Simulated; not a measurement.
# SiH2 (SMILES [SiH2]): levels of theory compared

Wanted: a comparison of 6 runs (SVWN5/3-21G, BHLYP/cc-pVDZ, wB97M-V/cc-pVDZ, wB97X/cc-pVDZ, CCSDT(Q)/cc-pVDZ, CCSD/cc-pVDZ) of SiH2. 

The results are computed with an electronic-structure code.

61 further runs of the same task are left out: 61 set aside as unsound or not needed.

**What is known from experiment.**

Silylene is a bent molecule with a singlet ground state, in which silicon keeps a lone pair of largely s character and binds the two hydrogens mainly through its p orbitals, so that the H–Si–H angle lies close to a right angle. Reference works give this angle as 92.5° [1] and, for the effective r₀ structure, 92.1° [4]; the Si–H bond length is given as 0.1516 nm [1].

The compiled rotational constants of the ground vibrational level are A₀ = 8.096 cm⁻¹, B₀ = 7.021 cm⁻¹ and C₀ = 3.700 cm⁻¹ [4]. Zero-point motion lowers them slightly, by roughly 2% or less, from the constants of the static equilibrium geometry.

The lone pair also governs the lowest singlet excitation, Ã ¹B₁ ← X̃¹A₁, which promotes one of its electrons into the empty out-of-plane p orbital. Laser-induced fluorescence in silane or disilane plasmas uses excitation at 580 nm [5]. This wavelength pumps a single vibronic band, and is neither an absorption maximum nor a vertical excitation energy.

For the energy of forming the molecule from the elements, a reference work gives an enthalpy of 273 ± 2 kJ/mol for the singlet at 298 K [3]. Older compiled values are lower: kinetic work is quoted at 243, 248, 254 ± 5 and 256 ± 5 kJ/mol [1], and another compilation gives 245.2 ± 15 kJ/mol at 298 K [2]. Later work supports a value near 273 kJ/mol, which is therefore the one to set beside a calculation. The comparison requires the singlet state, since the triplet lies well above it. As compiled figures, these values suit a general check of structure and energetics better than a fine test of method.

Sources

[1] a printed reference work, on structures and heats of formation of silylenes
[2] a printed reference work, on heats of formation of free radicals
[3] a printed reference work, on enthalpies of formation of free radicals
[4] a printed reference work, on rotational constants and geometry of small molecules
[5] a printed reference work, on laser-induced fluorescence detection of plasma species

The runs below aren't set against these values.

## (1) The molecule

SiH2: 3 atoms, total charge 0, spin state singlet. As SMILES, `[SiH2]`. The H2–Si1 distance was set to 3.814 Å, away from the relaxed value. At this shape a bond of the SMILES string is far longer than usual.

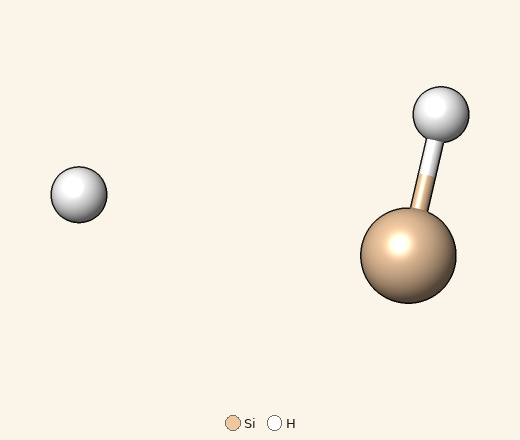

The structure, seen from a chosen angle (silicon light orange, hydrogen white).

## (2) The energy at SVWN5/3-21G (run 1)

run.yaml reads:

```yaml
crystal:
  periodic: [false, false, false]
  atoms:
    - {symbol: Si, position_ang: [-2.488457, 0.303599, -1.317754]}
    - {symbol: H, position_ang: [0.840300, 0.578600, 0.522500]}
    - {symbol: H, position_ang: [-2.346357, -1.212201, -1.413054]}
basis:
  gaussian: {orbitals: 3-21G.json}
hamiltonian: {xc: {name: SVWN5}}
accuracy: high
```

The basis set 3-21G is read from a file made from the Basis Set Exchange's data (not shown).

Command:

```bash
$ dft run run.yaml --threads 1 --pin off --max-ram 2610MiB --events-out events.jsonl --progress --plain --runs-dir runs
```

Output:

```text
Warning: RAYON_NUM_THREADS=1 ignored (pool sized by the plan → 1); use --threads N
Functional definition: SVWN5
  name "SVWN5"
  exchange = slater_x
  correlation = vwn5_c
316 factors; integrals over basis functions are off by at most 3.3e-9 eV
mean field evaluation 1: about -7825.3458 eV, gradient 1.9e1 eV
mean field evaluation 2: about -7816.0038 eV, gradient 2.9e1 eV
mean field evaluation 4: about -7823.1837 eV, gradient 2.0e1 eV
mean field evaluation 8: about -7829.6169 eV, gradient 6.2e-2 eV
mean field evaluation 16: about -7827.6223 eV, gradient 9.2e0 eV
mean field -7829.61688982 eV, -287.7331135958 hartree, gradient 2.4e-8 eV, S^2 0.000000; 1 other end points of the search recorded, 0 dependent functions left out
reference -7829.61689201 eV, -287.7331136765 hartree; 8, 8 occupied and 9, 9 virtual orbitals, 316 factors
Total energy: -7829.61689201 eV, -287.7331136765 hartree
```

It took 0.49 s on 1 thread of Arm Neoverse V1, shared host.

## (3) A single-point energy at BHLYP/cc-pVDZ (run 2)

input.yaml reads:

```yaml
crystal:
  periodic: [false, false, false]
  atoms:
    - symbol: Si
      position_ang: [-2.488457, 0.303599, -1.317754]
    - symbol: H
      position_ang: [0.840300, 0.578600, 0.522500]
    - symbol: H
      position_ang: [-2.346357, -1.212201, -1.413054]
basis:
  gaussian:
    orbitals: cc-pVDZ
hamiltonian:
  xc: {name: BHLYP}
accuracy: high
```

Command:

```bash
$ dft run input.yaml --threads 1 --pin off --max-ram 2610MiB --events-out events.jsonl --progress --plain --runs-dir runs
```

Output:

```text
Warning: RAYON_NUM_THREADS=1 ignored (pool sized by the plan → 1); use --threads N
Functional definition: BHLYP
  name "BHLYP"
  parameter a = 0.5
  exchange = (1 - a)*b88_x + a*exact_x
  correlation = lyp_c
507 factors; integrals over basis functions are off by at most 3.7e-9 eV
mean field evaluation 1: about -7899.5706 eV, gradient 1.6e1 eV
mean field evaluation 2: about -7890.8070 eV, gradient 2.4e1 eV
mean field evaluation 4: about -7902.9657 eV, gradient 2.3e0 eV
mean field evaluation 8: about -7903.0073 eV, gradient 8.4e-1 eV
mean field evaluation 16: about -7903.0129 eV, gradient 1.8e-4 eV
mean field -7903.01286181 eV, -290.4303658170 hartree, gradient 9.9e-9 eV, S^2 0.000000; 1 other end points of the search recorded, 0 dependent functions left out
reference -7903.01288557 eV, -290.4303666902 hartree; 8, 8 occupied and 20, 20 virtual orbitals, 507 factors
Total energy: -7903.01288557 eV, -290.4303666902 hartree
```

Run time: 1.1 s. Hardware: 1 thread of Arm Neoverse V1, shared host.

## (4) A single-point energy at wB97M-V/cc-pVDZ (run 3)

input.yaml reads:

```yaml
crystal:
  periodic: [false, false, false]
  atoms:
    - {symbol: Si, position_ang: [-2.488457, 0.303599, -1.317754]}
    - {symbol: H, position_ang: [0.840300, 0.578600, 0.522500]}
    - {symbol: H, position_ang: [-2.346357, -1.212201, -1.413054]}
basis:
  gaussian: {orbitals: cc-pVDZ}
hamiltonian: {xc: {name: wB97M-V}}
accuracy: high
```

Command:

```bash
$ dft run input.yaml --threads 1 --pin off --max-ram 2610MiB --events-out events.jsonl --progress --plain --runs-dir runs
```

Output, shortened:

```text
Warning: RAYON_NUM_THREADS=1 ignored (pool sized by the plan → 1); use --threads N
Functional definition: wB97M-V
  name "wB97M-V"
[...]
  gx(w, u) = 1 - cx + cx01*u + cx10*w
  gss(w, u) = css00 + css04*u^4 + css10*w + css20*w^2 + css43*w^4*u^3
  gos(w, u) = cos00 + cos10*w + (cos20 + cos21*u)*w^2 + (cos60 + cos61*u)*w^6
[...]
      + integral(e_c_pw_mod_opposite_spin*gos(b97_w_opposite, b97_u_opposite)) + vv10(b, c)
507 factors; integrals over basis functions are off by at most 3.7e-9 eV
175 factors; integrals over basis functions are off by at most 2.1e-9 eV
[...]
mean field -7902.22688862 eV, -290.4014818351 hartree, gradient 1.4e-8 eV, S^2 0.000000; 1 other end points of the search recorded, 0 dependent functions left out
reference -7902.22689216 eV, -290.4014819651 hartree; 8, 8 occupied and 20, 20 virtual orbitals, 507 factors
Total energy: -7902.22689216 eV, -290.4014819651 hartree
```

It took 9.6 s on 1 thread of Arm Neoverse V1, shared host; peak memory 0.18 GiB.

Runs 4 to 5 aren't shown in full; the table further down has their settings and results.

## (5) The energy at CCSD/cc-pVDZ (run 6)

run.yaml, as its differences from that of step 2:

```diff
@@ -7,4 +7,5 @@
 basis:
-  gaussian: {orbitals: 3-21G.json}
-hamiltonian: {xc: {name: SVWN5}}
+  gaussian: {orbitals: cc-pVDZ}
+correlation: {method: ccsd, frozen_orbitals: {H: 0, Si: 5}}
 accuracy: high
+scf: {omitted_lower_state_checks: [cluster_reference, increment]}
```

Command:

```bash
$ dft run run.yaml --threads 1 --pin off --max-ram 2610MiB --events-out events.jsonl --progress --plain --runs-dir runs
```

Output, shortened:

```text
Warning: RAYON_NUM_THREADS=1 ignored (pool sized by the plan → 1); use --threads N
Functional definition: HF
  name "HF"
[...]
507 factors; integrals over basis functions are off by at most 3.7e-9 eV
[...]
mean field -7886.42900049 eV, -289.8209201544 hartree, gradient 1.9e-8 eV, S^2 0.000000; 6 other end points of the search recorded, 0 dependent functions left out; unrestricted orbitals would lower it
5 core orbitals not correlated: weight in the atoms' cores, before any rotation towards them, 1.000 or more for the frozen orbitals, at most 0.000 for the correlated occupied ones
reference -7886.42900049 eV, -289.8209201544 hartree; 3, 3 occupied and 20, 20 virtual orbitals, 507 factors
second order -3.26354699 eV of doubles, -0.00000000 eV of singles
cycle   1  -3.37772978 eV  change   -9.6e-1 eV  update   1.5e-1
[...]
cycle  29  -5.13289078 eV  change   3.4e-10 eV  update  3.0e-10
WARN: these amplitudes may be one of several solutions (largest doubles amplitude 0.77, level shift 4.54 eV)
Total energy: -7891.56189127 eV, -290.0095504112 hartree
Checks for a lower state left out: cluster_reference, increment
```

Wall time 0.4 s (1 thread of Arm Neoverse V1, shared host).

## (6) Overview of the runs

```csv
run,level,frozen core orbitals,energy (Eh),wall time
1,SVWN5/3-21G,–,-287.733114,0.49 s
2,BHLYP/cc-pVDZ,–,-290.430367,1.1 s
3,wB97M-V/cc-pVDZ,–,-290.401482,9.6 s
4,wB97X/cc-pVDZ,–,-290.410199,3.9 s
5,CCSDT(Q)/cc-pVDZ,5,-290.022557,1.4 s
6,CCSD/cc-pVDZ,5,-290.009550,0.4 s
```

## (7) Results

| quantity | value |
| --- | --- |
| run 6: total energy | -290.00955 Eh |
| run 6: correlation energy (5 core orbitals frozen) | -188.6 mEh |
| run 6: T1 diagnostic | 0.125 |

In words: Totals of different functionals can't be ranked against each other. In run 6 the T1 diagnostic is large, so a single reference may not serve. In runs 5, 6 the log says that unrestricted orbitals would lower the reference, so the values rest on an unstable closed-shell determinant (other closed-shell runs at this shape may share the fault). In runs 1, 2, 3, 4, 6 a closed-shell determinant meets a far-stretched bond, which it describes badly. All runs together took 17 s, the longest 9.6 s.
